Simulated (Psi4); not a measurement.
# SOF2 (thionyl fluoride) at CAM-B3LYP/cc-pVQZ (density fitting)

Wanted: a single-point energy of SOF2 (thionyl fluoride). Input form: a Python script.

The calculation is run with Psi4 1.11.

**What is known from experiment.**

Rotational spectroscopy of the gas gives, in the A-reduction, $A = 8614.8$ MHz, $B = 8356.95$ MHz and $C = 4952.94$ MHz, as compiled in a reference work [4]. These constants include vibrational averaging, which usually leaves them a few tenths of a percent below those of the static equilibrium structure. That difference far exceeds the last digits quoted, so a calculation without vibrational corrections should not be judged by them.

The molecule is pyramidal, with sulfur at the apex. Compiled bond lengths are $141.2$ pm for S–O [1] and $1.585 \pm 0.005$ Å for S–F [2]. The F–S–O angle is $106.8^\circ$ [1] and the F–S–F angle $92.8 \pm 1^\circ$ [2]. A rigid molecule built from these four values, with the most abundant isotopes, reproduces the three rotational constants to roughly $0.1\,\%$. This shows that the figures are mutually consistent, but not that they are independent.

The total dipole moment is $1.63$ D, also a compiled value [3]. By symmetry it lies in the mirror plane that contains the S–O bond.

The F 1s binding energy depends most on an outside calibration. Gas-phase photoelectron spectroscopy with Mg K$\alpha$ radiation puts it at $693.6$ eV, on a scale where F 1s of CHF$_3$ lies at $694.4$ eV [5]. Any revision of that reference moves the value equally. A Hartree–Fock orbital energy omits the relaxation around the core hole and so overestimates the binding energy.

Sources

[1] a printed reference work, on bond angles and electron pair repulsion in molecules
[2] a printed reference work, on bond lengths and angles of inorganic molecules
[3] a printed reference work, on dielectric and dipole properties of inorganic substances
[4] a printed reference work, on rotational and centrifugal distortion constants of asymmetric rotors
[5] a printed reference work, on fluorine core-level binding energies from photoelectron spectroscopy

This is context; the session makes no direct comparison.

### Step 1. The molecule

SOF2 has 4 atoms, charge 0, and is taken as a singlet. SMILES: `O=S(F)F`. The shape is that of a PBE0-D4/def2-TZVP optimisation.

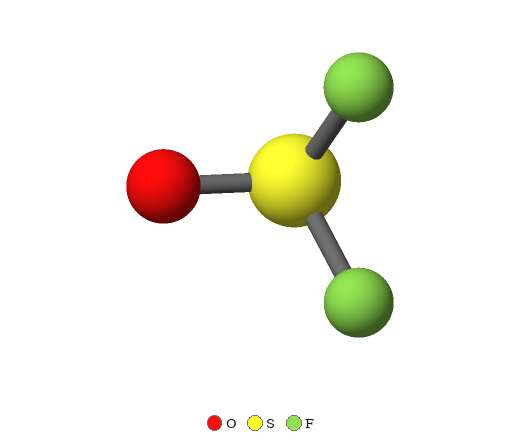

The structure, seen from a chosen angle (oxygen red, sulfur yellow, fluorine green).

### Step 2. A single-point energy at CAM-B3LYP/cc-pVQZ (density fitting)

f2os.py reads:

```python
import psi4

psi4.set_memory('1600 MB')
psi4.set_num_threads(1)
psi4.core.set_output_file('run.log', False)

mol = psi4.geometry("""
0 1
O      0.932400     0.066600    -1.017800
S     -0.151300    -0.426200    -0.245700
F     -1.124400     0.804200     0.000400
F      0.343300    -0.444600     1.263100
""")

psi4.set_options(dict(reference='rks', scf_type='df', s_orthogonalization='partialcholesky', df_scf_guess=False))

energy_value = psi4.energy("cam-b3lyp/cc-pVQZ", molecule=mol)
print('E =', round(energy_value, 9))
```

Started as:

```console
$ python f2os.py
```

run.log:

```text
[...]
  Running in c1 symmetry.
[...]
  Nuclear repulsion =  193.929517133174812
[...]
  Multiplicity = 1
[...]
  Nalpha       = 21
  Nbeta        = 21
[...]
    Number of basis functions: 224
[...]
   @DF-RKS iter   1:  -672.98384475845387    1.30918e-01   3.58103e-03 DIIS/ADIIS
[...]
   @DF-RKS iter   8:  -673.19241215493219   -4.51226e-08   4.12304e-07 DIIS
[...]
    Orbital Energies [Eh]
    ---------------------
    Doubly Occupied:
       1A    -89.213795     2A    -24.810442     3A    -24.810426
       4A    -19.247021     5A     -8.235415     6A     -6.202812
       7A     -6.201250     8A     -6.192840     9A     -1.389926
      10A     -1.329455    11A     -1.190981    12A     -0.812166
      13A     -0.679151    14A     -0.645289    15A     -0.615822
      16A     -0.568828    17A     -0.561976    18A     -0.536097
      19A     -0.490274    20A     -0.461428    21A     -0.410832
[...]
  @DF-RKS Final Energy:  -673.19241215493219
   => Energetics <=
    Nuclear Repulsion Energy =            193.9295171331748122
    One-Electron Energy =               -1316.2721698224033844
    Two-Electron Energy =                 490.8205622305897009
    DFT Exchange-Correlation Energy =     -41.6703216962932643
    Empirical Dispersion Energy =           0.0000000000000000
    VV10 Nonlocal Energy =                  0.0000000000000000
    Total Energy =                       -673.1924121549320716
[...]
 Multipole Moments:
 ------------------------------------------------------------------------------------
     Multipole            Electronic (a.u.)      Nuclear  (a.u.)        Total (a.u.)
 ------------------------------------------------------------------------------------
 L = 1.  Multiply by 2.5417464519 to convert [e a0] to [Debye]
 Dipole X            :         -1.0966228            0.6345250           -0.4620978
 Dipole Y            :         -0.0383988           -0.4738255           -0.5122243
 Dipole Z            :          1.2364572           -1.2061231            0.0303341
 Magnitude           :                                                    0.6905275
[...]
```

On the terminal:

```text
E = -673.192412155
```

Wall time 11 s (1 thread of Intel Xeon Platinum 8488C (Sapphire Rapids), shared host); peak memory 1.2 GiB.

### Step 3. Summary of results

Level: CAM-B3LYP/cc-pVQZ (density fitting).

| quantity | value |
| --- | --- |
| total energy | -673.19241 Eh |
| dipole moment | 1.76 D |
| HOMO energy | -11.18 eV |
| LUMO energy | -0.02 eV |
| HOMO–LUMO gap | 11.15 eV |
